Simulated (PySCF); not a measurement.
# GeCl2 (SMILES Cl[Ge]Cl): B3LYP/6-31G(d) (spherical functions)

What is the energy change on altering one bond length of GeCl2 at B3LYP/6-31G* (spherical functions)? Input form: a Python script.

The calculation is run with PySCF 2.14.0.

2 further runs of the same task are left out: 2 set aside as unsound or not needed.

**What is known from experiment.**

The values below come from reference works and concern the single bent molecule, in the gas except where a matrix is named.

Gas electron diffraction gives a Ge–Cl bond length of 2.183 Å and a Cl–Ge–Cl angle of 100.3° [2]. Both are thermal averages. Vibrational averaging makes the diffraction distance longer than the equilibrium distance r_e, by roughly 0.01 Å here, so it does not allow a direct test of r_e at the level of thousandths of an ångström.

For the ¹A₁ ground state in the gas, the symmetric stretch ν₁ is 391 cm⁻¹ and the bend ν₂ is 159 cm⁻¹ [3]. Raman spectra of the molecule isolated in solid N₂ at 5 K give ν₁ = 390 cm⁻¹ and ν₃ = 362 cm⁻¹ [4]. The ν₃ value thus belongs to a molecule perturbed by its host and is a looser guide to the free one.

The origin T₀₀ of the transition from ¹A₁ to the triplet ³B₁ lies at 22315.0 cm⁻¹ [3]. It connects vibrational ground levels, so its counterpart is an adiabatic singlet–triplet separation with zero-point energies included, not a vertical excitation.

The enthalpy of formation of the gas from the elements at 298 K is −171 ± 5 kJ/mol [1], which allows a check on energies only to within that margin.

Sources

[1] a printed reference work, on enthalpies of formation of free radicals
[2] a printed reference work, on gas-phase molecular structures, bond lengths and angles
[3] a printed reference work, on spectroscopy of triatomic heavy carbene analogs
[4] a printed reference work, on Raman vibrational frequencies of matrix-isolated small molecules

This is context; the session makes no direct comparison.

## 1. Starting point

GeCl2 has 3 atoms, charge 0, and is taken as a singlet. SMILES: `Cl[Ge]Cl`. The shape is that of a PBE0-D4/def2-TZVP optimisation.

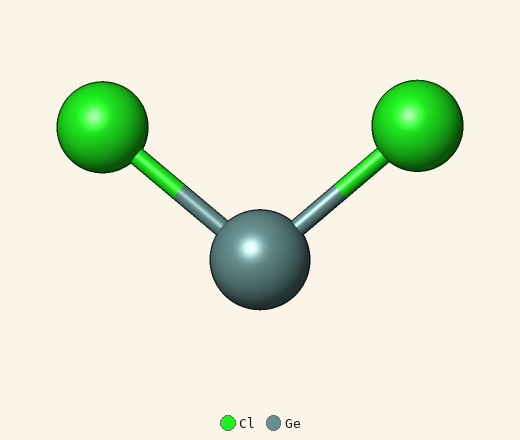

Viewed from a chosen angle; chlorine green, germanium teal.

## 2. A single-point energy at B3LYP/6-31G(d) (spherical functions)

The input, job.py:

```python
from pyscf import gto, dft

mol = gto.M(
    atom='Cl -0.065420 -1.681680 0.422740; Ge -0.421210 0.067170 -0.832020; Cl 0.486630 1.614500 0.409270',
    verbose=3,
    charge=0,
    basis='6-31g*',
    max_memory=1860,
)

mf = dft.RKS(mol)
mf.xc = 'b3lyp'
mf.grids.level = 5
mf.conv_tol = 1e-10
mf.kernel()
if not mf.converged:
    mf = mf.newton().run(mf.mo_coeff, mf.mo_occ)

e_final = mf.e_tot
print('E(%s) = %.9f' % ('B3LYP', e_final))
```

Started as:

```console
OMP_NUM_THREADS=1 python job.py
```

The log of the run:

```text
converged SCF energy = -2997.24065945751
E(B3LYP) = -2997.240659458
```

It took 19 s on 1 thread of AMD EPYC (Zen 3), shared host; peak memory 0.36 GiB.

## 3. The distorted shape at the same level

The input, start.xyz:

```xyz
3

Cl     0.219208    -3.080741     1.426534
Ge    -0.421210     0.067170    -0.832020
Cl     0.486630     1.614500     0.409270
```

The input, job.py:

```python
from pyscf import gto, dft

system = gto.M(
    atom='start.xyz',
    max_memory=1860,
    spin=0,
    verbose=3,
    charge=0,
    basis='6-31g*',
)

mf = dft.RKS(system, xc='b3lyp')
mf.grids.level = 5
mf.conv_tol = 1e-10
mf.kernel()
if not mf.converged:
    mf = mf.newton().run(mf.mo_coeff, mf.mo_occ)

energy = mf.e_tot
print('E = %.10f Eh' % energy)
```

Started as:

```console
OMP_NUM_THREADS=1 python job.py
```

The log of the run:

```text
converged SCF energy = -2997.129034341
E = -2997.1290343410 Eh
```

Run time: 29 s. Hardware: 1 thread of AMD EPYC (Zen 3), shared host; peak memory 0.36 GiB.

## 4. What came out

Level: B3LYP/6-31G* (spherical functions).

| quantity | value |
| --- | --- |
| first shape: total energy | -2997.24066 Eh |
| first shape: dipole moment | 2.11 D |
| first shape: HOMO energy | -7.95 eV |
| first shape: LUMO energy | -3.33 eV |
| first shape: HOMO–LUMO gap | 4.62 eV |
| distorted shape: total energy | -2997.12903 Eh |
| distorted shape: dipole moment | 9.12 D |
| distorted shape: HOMO energy | -6.27 eV |
| distorted shape: LUMO energy | -5.06 eV |
| distorted shape: HOMO–LUMO gap | 1.21 eV |
| energy change with the Cl1–Ge2 bond stretched from 2.182 to 3.927 Å | 3.037 eV |

One bond (distorted shape) is far stretched, which a spin-restricted single reference describes badly; a broken-symmetry solution may lie lower. With the Cl1–Ge2 bond stretched from 2.182 to 3.927 Å the energy rises by 3.04 eV (293 kJ/mol). The first shape isn't relaxed at this level, so the change isn't measured from a minimum. A restricted reference can't describe the breaking bond well at this length. Mulliken charges (first shape) run from -0.18 on Cl1 to +0.36 on Ge2.
